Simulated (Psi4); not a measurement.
# C2HF3 (trifluoroethylene) at CAM-B3LYP/def2-SVPD

What is the vertical ionisation energy of C2HF3 (trifluoroethylene) at CAM-B3LYP/def2-SVPD? 

The results are computed with Psi4 1.11.

**Experimental background.**

A reference work gives 0 K onsets for three dissociative photoionization channels of the gas. Formation of CHF₂⁺ + CF begins at 13.856 ± 0.007 eV, of CF⁺ + CHF₂ at 14.16 ± 0.03 eV, and of CHF⁺ + CF₂ at 14.54 ± 0.02 eV [1]. The first two channels give the same pair of fragments, which requires an atom to migrate between the carbons before the C–C bond breaks, and differ only in which fragment carries the charge, so their separation of 0.30 eV is the amount by which the ionisation energy of CF exceeds that of CHF₂. All three onsets include zero-point energy. The fragments hold less of it than the parent molecule, which places the onsets below purely electronic reaction energies by roughly 0.1–0.3 eV, more than the quoted uncertainties.

The gas-phase enthalpy of formation derived from photoionization onsets is −494.6 ± 4.8 kJ/mol at 0 K and −499.9 ± 4.8 kJ/mol at 298 K [1]. These are one determination expressed at two temperatures, not two independent results.

Reference works also give a first ionisation potential of 10.14 eV [2] and a proton affinity of 699.4 kJ/mol [3], the latter being the enthalpy released when the molecule takes up a proton.

For the magnitude of the electric dipole moment, two reference works give 1.32 D [4] and 1.40 D [5], a difference of 0.08 D, or about 6%. The higher value carries a lower accuracy grade in its source.

Sources

[1] a printed reference work, on dissociative photoionization thermochemistry of fluorinated ethenes
[2] a printed reference work, on ionization potentials of molecular species
[3] a printed reference work, on gas-phase proton affinities of small molecules
[4] a printed reference work, on electric dipole moments of small molecules
[5] a printed reference work, on selected electric dipole moments of small molecules

This is context; the session makes no direct comparison.

### 1 Starting point

C2HF3 has 6 atoms, charge 0, and is taken as a singlet. As SMILES, `FC=C(F)F`. Geometry: relaxed at PBE0-D4/def2-TZVP.

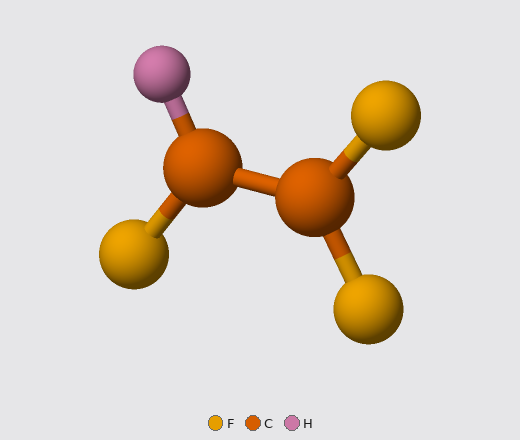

Viewed from a chosen angle; fluorine amber, carbon orange, hydrogen pink.

### 2 Energy and forces at CAM-B3LYP/def2-SVPD

File job.py:

```python
import psi4

psi4.set_memory('1600 MB')
psi4.set_num_threads(1)
psi4.set_output_file('run.log', False)

molecule = psi4.geometry("""
0 1
F     -0.886000    -0.775600     1.311900
C     -0.353300     0.181600     0.553600
C      0.342700    -0.121300    -0.526600
F      0.577800    -1.334100    -0.955300
F      0.885500     0.787000    -1.303100
H     -0.524600     1.198400     0.873400
symmetry c1
""")

psi4.set_options({
    'basis': 'def2-SVPD',
    'puream': True,
    'e_convergence': 1e-09,
    'd_convergence': 1e-08,
    'scf_type': 'pk',
    'dft_radial_points': 99,
    'dft_spherical_points': 590,
})

e_tot, wfn = psi4.gradient("CAM-B3LYP", return_wfn=True)
psi4.oeprop(wfn, "LOWDIN_CHARGES", "QUADRUPOLE", "MAYER_INDICES")
print('gradient / Eh bohr^-1')
print(e_tot.np.round(6))
print(f'energy = {wfn.energy():.10f} Eh')
```

Run with:

```bash
python job.py
```

run.log:

```text
[...]
  Running in c1 symmetry.
[...]
  Nuclear repulsion =  173.973934715587177
[...]
  Multiplicity = 1
[...]
  Nalpha       = 20
  Nbeta        = 20
[...]
    Number of basis functions: 117
[...]
   @RKS iter   1:  -375.84550612731528   -1.98508e-01   3.77600e-03 DIIS/ADIIS
[...]
   @RKS iter  12:  -375.92205992690884   -2.84217e-13   8.03522e-09 DIIS
[...]
    Orbital Energies [Eh]
    ---------------------
    Doubly Occupied:
       1A    -24.836433     2A    -24.836070     3A    -24.809689
       4A    -10.454614     5A    -10.369445     6A     -1.387801
       7A     -1.326547     8A     -1.317703     9A     -0.881424
      10A     -0.741759    11A     -0.689441    12A     -0.671141
      13A     -0.634868    14A     -0.609205    15A     -0.561485
      16A     -0.556324    17A     -0.549881    18A     -0.528749
      19A     -0.483781    20A     -0.337862
[...]
  @RKS Final Energy:  -375.92205992690884
   => Energetics <=
    Nuclear Repulsion Energy =            173.9739347155871769
    One-Electron Energy =                -865.0141014841304923
    Two-Electron Energy =                 346.5670676356262447
    DFT Exchange-Correlation Energy =     -31.4489607939918336
    Empirical Dispersion Energy =           0.0000000000000000
    VV10 Nonlocal Energy =                  0.0000000000000000
    Total Energy =                       -375.9220599269088439
[...]
  -Total Gradient:
     Atom            X                  Y                   Z
    ------   -----------------  -----------------  -----------------
       1        0.001062310014     0.002092336276    -0.001504016025
       2        0.000956369787     0.001711701797    -0.001342426089
       3       -0.000987140260     0.000558017290     0.001526107910
       4       -0.000488834374     0.002676949177     0.000900022253
       5       -0.001468163631    -0.002068924793     0.002128060992
       6        0.000921862056    -0.004972853010    -0.001702430445
[...]
 Multipole Moments:
 ------------------------------------------------------------------------------------
     Multipole            Electronic (a.u.)      Nuclear  (a.u.)        Total (a.u.)
 ------------------------------------------------------------------------------------
 L = 1.  Multiply by 2.5417464519 to convert [e a0] to [Debye]
 Dipole X            :          0.7452338           -0.7984015           -0.0531677
 Dipole Y            :         -1.3236270            1.8358430            0.5122161
 Dipole Z            :         -1.2139031            1.3244476            0.1105445
 Magnitude           :                                                    0.5266993
 L = 2.  Multiply by 1.3450342976 to convert [e a0^2] to [Debye ang]
 Quadrupole XX       :        -85.5098187           65.4546122          -20.0552065
 Quadrupole XY       :        -20.4421396           19.4167383           -1.0254013
[...]
```

On the terminal:

```text
gradient / Eh bohr^-1
[[ 0.001062  0.002092 -0.001504]
 [ 0.000956  0.001712 -0.001342]
 [-0.000987  0.000558  0.001526]
 [-0.000489  0.002677  0.0009  ]
 [-0.001468 -0.002069  0.002128]
 [ 0.000922 -0.004973 -0.001702]]
energy = -375.9220599269 Eh
```

Run time: 50 s. Hardware: 1 thread of Intel Xeon Platinum 8259CL at 2.50GHz (Skylake/Cascade Lake), shared host; peak memory 0.87 GiB.

### 3 The doublet cation: a single-point energy at UCAM-B3LYP/def2-SVPD

File job.json:

```json
{
 "schema_name": "qcschema_input",
 "schema_version": 1,
 "molecule": {
  "schema_name": "qcschema_molecule",
  "schema_version": 2,
  "symbols": ["F", "C", "C", "F", "F", "H"],
  "geometry": [-1.67429735, -1.46567158, 2.4791317, -0.66764024, 0.34317426, 1.04615238, 0.64760914, -0.22922378, -0.99512978, 1.09188375, -2.52108362, -1.80525537, 1.67335248, 1.48721446, -2.46250211, -0.99135032, 2.26464779, 1.6504868],
  "molecular_charge": 1,
  "molecular_multiplicity": 2,
  "fix_symmetry": "c1",
  "fix_com": true,
  "fix_orientation": true
 },
 "driver": "energy",
 "model": {
  "method": "cam-b3lyp",
  "basis": "def2-SVPD"
 },
 "keywords": {
  "reference": "uks",
  "puream": true,
  "e_convergence": 1e-09,
  "d_convergence": 1e-08,
  "scf_type": "pk",
  "dft_radial_points": 99,
  "dft_spherical_points": 590,
  "maxiter": 200,
  "scf_properties": ["MULLIKEN_CHARGES", "WIBERG_LOWDIN_INDICES", "LOWDIN_CHARGES"]
 }
}
```

Run with:

```bash
psi4 --qcschema job.json -n 1 --memory 1600MB
```

stdout:

```text
[...]
  Running in c1 symmetry.
[...]
  Nuclear repulsion =  173.973934946271527
[...]
  Multiplicity = 2
[...]
  Nalpha       = 20
  Nbeta        = 19
[...]
    Number of basis functions: 117
[...]
   @UKS iter   1:  -375.48136560596510    1.65633e-01   3.18505e-03 DIIS/ADIIS
[...]
   @UKS iter  14:  -375.53452214580750   -4.32010e-12   5.06609e-09 DIIS
[...]
   @S^2 Observed:                7.520049886E-01
[...]
    Orbital Energies [Eh]
    ---------------------
    Alpha Occupied:
       1A    -25.130463     2A    -25.128138     3A    -25.118642
       4A    -10.802112     5A    -10.718793     6A     -1.675898
       7A     -1.620617     8A     -1.607681     9A     -1.221965
      10A     -1.024489    11A     -0.976088    12A     -0.965648
      13A     -0.934325    14A     -0.898333    15A     -0.862325
      16A     -0.836427    17A     -0.831675    18A     -0.802285
      19A     -0.775839    20A     -0.669114
    Alpha Virtual:
      21A     -0.266700    22A     -0.193950    23A     -0.155763
      24A     -0.109320    25A     -0.069032    26A     -0.057665
[...]
  @UKS Final Energy:  -375.53452214580750
   => Energetics <=
    Nuclear Repulsion Energy =            173.9739349462715268
    One-Electron Energy =                -853.2609680251623558
    Two-Electron Energy =                 334.9347173653521850
    DFT Exchange-Correlation Energy =     -31.1822064322689130
    Empirical Dispersion Energy =           0.0000000000000000
    VV10 Nonlocal Energy =                  0.0000000000000000
    Total Energy =                       -375.5345221458075002
[...]
 Multipole Moments:
 ------------------------------------------------------------------------------------
     Multipole            Electronic (a.u.)      Nuclear  (a.u.)        Total (a.u.)
 ------------------------------------------------------------------------------------
 L = 1.  Multiply by 2.5417464519 to convert [e a0] to [Debye]
 Dipole X            :         -8.7592258            8.7069130           -0.0523128
 Dipole Y            :         19.9345998          -19.5475160            0.3870838
 Dipole Z            :         14.2500104          -14.1410096            0.1090008
 Magnitude           :                                                    0.4055264
[...]
  Mulliken Charges: (a.u.)
   Center  Symbol    Alpha    Beta     Spin     Total
       1     F     4.70359  4.58143  0.12216 -0.28502
       2     C     2.94552  2.48099  0.46453  0.57349
       3     C     2.52031  2.20948  0.31083  1.27021
       4     F     4.68113  4.61258  0.06855 -0.29372
       5     F     4.66908  4.58831  0.08078 -0.25739
       6     H     0.48036  0.52721 -0.04685 -0.00757
   Total alpha = 20.00000, Total beta = 19.00000, Total charge =  1.00000
  Lowdin Charges: (a.u.)
   Center  Symbol    Alpha    Beta     Spin     Total
[...]
```

The result, in JSON:

```text
{
 "driver": "energy",
 "model": {
  "method": "cam-b3lyp",
  "basis": "def2-SVPD"
 },
 "success": true,
 "return_result": -375.5345221458075,
 "properties": {
  "calcinfo_nbasis": 117,
  "calcinfo_nmo": 117,
  "calcinfo_nalpha": 20,
  "calcinfo_nbeta": 19,
  "calcinfo_natom": 6,
  "nuclear_repulsion_energy": 173.97393494627153,
  "return_energy": -375.5345221458075,
  "scf_one_electron_energy": -853.2609680251624,
  "scf_two_electron_energy": 334.9347173653522,
  "scf_xc_energy": -31.182206432268913,
  "scf_dipole_moment": [-0.05231277476216789, 0.3870837863218419, 0.10900079731866086],
  "scf_total_energy": -375.5345221458075,
  "scf_iterations": 14
 }
}
```

Run time: 55 s. Hardware: 1 thread of Intel Xeon Platinum 8259CL at 2.50GHz (Skylake/Cascade Lake), shared host; peak memory 0.88 GiB.

### 4 Summary of results

Level: CAM-B3LYP/def2-SVPD.

| quantity | value |
| --- | --- |
| singlet C2HF3: total energy | -375.92206 Eh |
| singlet C2HF3: dipole moment | 1.34 D |
| singlet C2HF3: HOMO energy | -9.19 eV |
| singlet C2HF3: LUMO energy | 1.11 eV |
| singlet C2HF3: HOMO–LUMO gap | 10.30 eV |
| singlet C2HF3: largest force on an atom | 0.274 eV/Å |
| doublet cation: total energy | -375.53452 Eh |
| doublet cation: HOMO energy (highest over α and β) | -18.21 eV |
| doublet cation: LUMO energy (lowest over α and β) | -11.91 eV |
| doublet cation: ⟨S²⟩ | 0.752 |
| vertical ionisation energy (to the doublet cation) | 10.545 eV |

Removing an electron at fixed nuclei costs 10.55 eV (243 kcal/mol). The largest force (singlet C2HF3) is 0.27 eV/Å: the shape isn't a stationary point for this species at this level. The negative HOMO energy of the first species, 9.19 eV, lies 1.35 eV below that difference.
